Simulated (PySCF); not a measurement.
# CH6Si (methylsilane): levels of theory compared

We compute a comparison of 6 runs (HF/STO-3G, HF/3-21G, B3LYP/3-21G, B3LYP/6-31G*, BLYP/def2-SVP, PBE0/def2-SVP) of CH6Si (methylsilane). The job is set up through a Python script.

The results are computed with PySCF 2.14.0.

**Experimental background.**

Methylsilane is a symmetric rotor whose threefold axis runs along the C–Si bond. A compilation of rotational spectroscopy gives the rotational constant B, perpendicular to that axis, as 10968.96 MHz [5]. The compiled C–Si bond length is 1.867 Å [4], and the compiled electric dipole moment of the gas-phase molecule is 0.735 D [1].

The gas-phase heat of formation from the elements is listed as −8.0 kcal/mol, a compiled experimental value [3]. For breaking one Si–H bond to give CH₃SiH₂ and H, a reference work lists an enthalpy of 374.9 kJ/mol at 298 K [6]; this is an older value, and later work puts it higher. Zero-point energy, only partly offset by thermal terms, places this enthalpy roughly 20 kJ/mol below the static bond energy.

Fragmentation on ionization was studied in the gas phase by electron impact with the retarding potential difference method. The compiled appearance energies are 11.45 ± 0.05 eV for CH₄Si⁺, formed with loss of H₂, 11.80 ± 0.05 eV for CH₅Si⁺, formed with loss of H, and 14.05 ± 0.05 eV for CH₃Si⁺, formed with loss of H₂ and H [2]. Among these three channels, loss of H₂ thus opens first, 0.35 eV below loss of a hydrogen atom. These energies are onsets of ion formation, not adiabatic reaction energies.

Sources

[1] a printed reference work, on gas-phase electric dipole moments of small molecules
[2] a printed reference work, on ionization and appearance potentials of silicon compounds
[3] a printed reference work, on calculated and experimental heats of formation of molecules
[4] a printed reference work, on pi bonding and geometry of small molecules
[5] a printed reference work, on rotational energy levels of symmetric rotor molecules
[6] a printed reference work, on bond dissociation energies of polyatomic molecules

This is context; the session makes no direct comparison.

## (1) The molecule

CH6Si has 8 atoms, charge 0, and is taken as a singlet. SMILES: `C[SiH3]`. Geometry: relaxed at PBE0-D4/def2-TZVP.

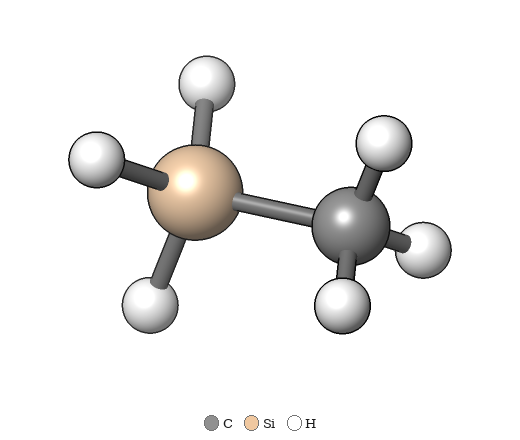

The structure, seen from a chosen angle (carbon grey, silicon light orange, hydrogen white).

## (2) Energy and gradient at HF/STO-3G (run 1)

File job.py:

```python
from pyscf import gto, scf

system = gto.Mole()
system.atom = '''
C       -0.181500       0.239740      -0.940300
Si       0.162420      -0.214550       0.841500
H       -1.240470       0.112510      -1.175580
H        0.395470      -0.391420      -1.619800
H        0.086600       1.280720      -1.133860
H       -0.624960       0.646220       1.765390
H        1.605560      -0.040010       1.159870
H       -0.203110      -1.633210       1.102780
'''
system.verbose = 3
system.max_memory = 1860
system.charge = 0
system.spin = 0
system.basis = 'sto-3g'
system.build()

mf = scf.RHF(system)
mf.conv_tol = 1e-10
mf.kernel()
if not mf.converged:
    mf = mf.newton().run(mf.mo_coeff, mf.mo_occ)

etot = mf.e_tot
print('Final energy', etot)
grad = mf.nuc_grad_method().kernel()
mf.analyze()
```

Run with:

```
$ OMP_NUM_THREADS=1 python job.py
```

The log of the run:

```text
converged SCF energy = -326.504868383571
Final energy -326.50486838357136
--------------- RHF gradients ---------------
         x                y                z
0 C     0.0000336424    -0.0000582699     0.0002134620
1 Si    -0.0062496634     0.0082549067    -0.0323718394
2 H    -0.0087768802    -0.0014730158    -0.0005063425
3 H     0.0052353396    -0.0057935111    -0.0043126970
4 H     0.0025894365     0.0085367912    -0.0001496767
5 H    -0.0175200982     0.0191051003     0.0218946584
6 H     0.0327092051     0.0036534874     0.0082592755
7 H    -0.0080209818    -0.0322254888     0.0069731596
----------------------------------------------
**** MO energy ****
MO #1   energy= -67.9762055663014  occ= 2
MO #2   energy= -10.9927553629647  occ= 2
MO #3   energy= -5.95695803494976  occ= 2
MO #4   energy= -3.98229387844589  occ= 2
MO #5   energy= -3.98229384747326  occ= 2
MO #6   energy= -3.98224339685064  occ= 2
MO #7   energy= -0.898587274786581 occ= 2
MO #8   energy= -0.659883887049565 occ= 2
MO #9   energy= -0.521260464764043 occ= 2
MO #10  energy= -0.521258300744118 occ= 2
MO #11  energy= -0.406533915305683 occ= 2
MO #12  energy= -0.40653353312005  occ= 2
MO #13  energy= -0.394326949053576 occ= 2
MO #14  energy= 0.516842723855983  occ= 0
MO #15  energy= 0.539398193187308  occ= 0
MO #16  energy= 0.539399931573273  occ= 0
MO #17  energy= 0.561878987545423  occ= 0
MO #18  energy= 0.737990243862294  occ= 0
MO #19  energy= 0.737997267431301  occ= 0
MO #20  energy= 0.756699594285945  occ= 0
 ** Mulliken atomic charges  **
charge of    0C =     -0.25829
charge of    1Si =      0.60887
charge of    2H =      0.03099
charge of    3H =      0.03099
charge of    4H =      0.03099
charge of    5H =     -0.14785
charge of    6H =     -0.14785
charge of    7H =     -0.14785
Dipole moment(X, Y, Z, Debye): -0.03319,  0.04382, -0.17186
```

It took 1.6 s on 1 thread of Arm Neoverse V1, shared host; peak memory 0.12 GiB.

## (3) Energy and gradient at HF/3-21G (run 2)

File mol.xyz:

```xyz
8

C     -0.181500     0.239740    -0.940300
Si     0.162420    -0.214550     0.841500
H     -1.240470     0.112510    -1.175580
H      0.395470    -0.391420    -1.619800
H      0.086600     1.280720    -1.133860
H     -0.624960     0.646220     1.765390
H      1.605560    -0.040010     1.159870
H     -0.203110    -1.633210     1.102780
```

File input.py:

```python
import pyscf.grad
from pyscf import gto, scf

mol = gto.M(
    atom='mol.xyz',
    basis='3-21g',
    verbose=4,
    charge=0,
    max_memory=1860,
)

mf = scf.RHF(mol)
mf.conv_tol = 1e-10
mf.kernel()
if not mf.converged:
    mf = mf.newton().run(mf.mo_coeff, mf.mo_occ)

e_final = mf.e_tot
print('E = %.10f Eh' % e_final)
grad = mf.Gradients().kernel()
mf.analyze()
```

Run with:

```
$ OMP_NUM_THREADS=1 python input.py
```

The log of the run:

```text
PySCF version 2.14.0

[... 58 lines left out ...]
converged SCF energy = -328.525244276083
[... 22 lines left out ...]
MO #2   energy= -11.1560616599967  occ= 2
[... 7 lines left out ...]
MO #10  energy= -0.567052352535756 occ= 2
[... 7 lines left out ...]
MO #18  energy= 0.321422501343289  occ= 0
[... 7 lines left out ...]
MO #26  energy= 1.00345040312303   occ= 0
[... 7 lines left out ...]
MO #34  energy= 1.98520315061172   occ= 0
[... 45 lines left out ...]
Dipole moment(X, Y, Z, Debye): -0.12919,  0.17064, -0.66924
```

Wall time 1.5 s (1 thread of Arm Neoverse V1, shared host); peak memory 0.12 GiB.

Runs 3 to 5 aren't shown in full; the table further down has their settings and results.

## (4) Energy and forces at PBE0/def2-SVP (run 6)

File input.py:

```python
from pyscf import gto, dft

molecule = gto.M(
    atom='''
C     -0.181500     0.239740    -0.940300
Si     0.162420    -0.214550     0.841500
H     -1.240470     0.112510    -1.175580
H      0.395470    -0.391420    -1.619800
H      0.086600     1.280720    -1.133860
H     -0.624960     0.646220     1.765390
H      1.605560    -0.040010     1.159870
H     -0.203110    -1.633210     1.102780
''',
    basis='def2-svp',
    spin=0,
    max_memory=1860,
    charge=0,
    verbose=4,
)

ks = dft.RKS(molecule, xc='pbe0')
ks.grids.level = 5
ks.conv_tol = 1e-10
ks.kernel()
if not ks.converged:
    ks = ks.newton().run(ks.mo_coeff, ks.mo_occ)

e_tot = ks.e_tot
print('Final energy', e_tot)
grad = ks.nuc_grad_method().kernel()
ks.analyze()
```

Run with:

```
$ OMP_NUM_THREADS=1 python input.py
```

The log of the run:

```text
PySCF version 2.14.0

[... 95 lines left out ...]
MO #2   energy= -10.2239374596617  occ= 2
[... 11 lines left out ...]
MO #14  energy= 0.0467408427450868 occ= 0
[... 11 lines left out ...]
MO #26  energy= 0.396582856526533  occ= 0
[... 11 lines left out ...]
MO #38  energy= 0.921803810725823  occ= 0
[... 11 lines left out ...]
MO #50  energy= 1.76666092643268   occ= 0
[... 11 lines left out ...]
MO #62  energy= 2.93510476450562   occ= 0
[... 73 lines left out ...]
Dipole moment(X, Y, Z, Debye): -0.14811,  0.19563, -0.76727
```

It took 12 s on 1 thread of Arm Neoverse V1, shared host; peak memory 0.62 GiB.

## (5) All runs side by side

```tsv
run	level	integration grid	Cartesian functions	energy (Eh)	dipole moment (D)	HOMO energy (eV)	LUMO energy (eV)	wall time
1	HF/STO-3G	–	no	-326.504868	0.18	-10.73	14.06	1.6 s
2	HF/3-21G	–	no	-328.525244	0.70	-12.39	4.86	1.5 s
3	B3LYP/3-21G	5	no	-329.462761	0.75	-8.98	1.56	7.8 s
4	B3LYP/6-31G* (Cartesian functions)	5	yes	-331.210727	0.83	-8.84	1.12	12 s
5	BLYP/def2-SVP	5	no	-331.034759	0.82	-7.72	0.53	14 s
6	PBE0/def2-SVP	5	no	-330.903459	0.81	-9.24	1.27	12 s
```

## (6) What came out

| quantity | value |
| --- | --- |
| run 6: total energy | -330.90346 Eh |
| run 6: dipole moment | 0.81 D |
| run 6: HOMO energy | -9.24 eV |
| run 6: LUMO energy | 1.27 eV |
| run 6: HOMO–LUMO gap | 10.51 eV |
| run 6: largest force on an atom | 0.293 eV/Å |

**Reading.** The dipole moment (its size) runs from 0.18 D (HF/STO-3G) to 0.83 D (B3LYP/6-31G*). The two ends differ in method and basis. The HOMO–LUMO gap runs from 8.25 eV (BLYP/def2-SVP) to 24.79 eV (HF/STO-3G). Totals of different functionals can't be ranked against each other. In run 1 the basis is minimal, so the values are rough. All runs together took 49 s, the longest 14 s.
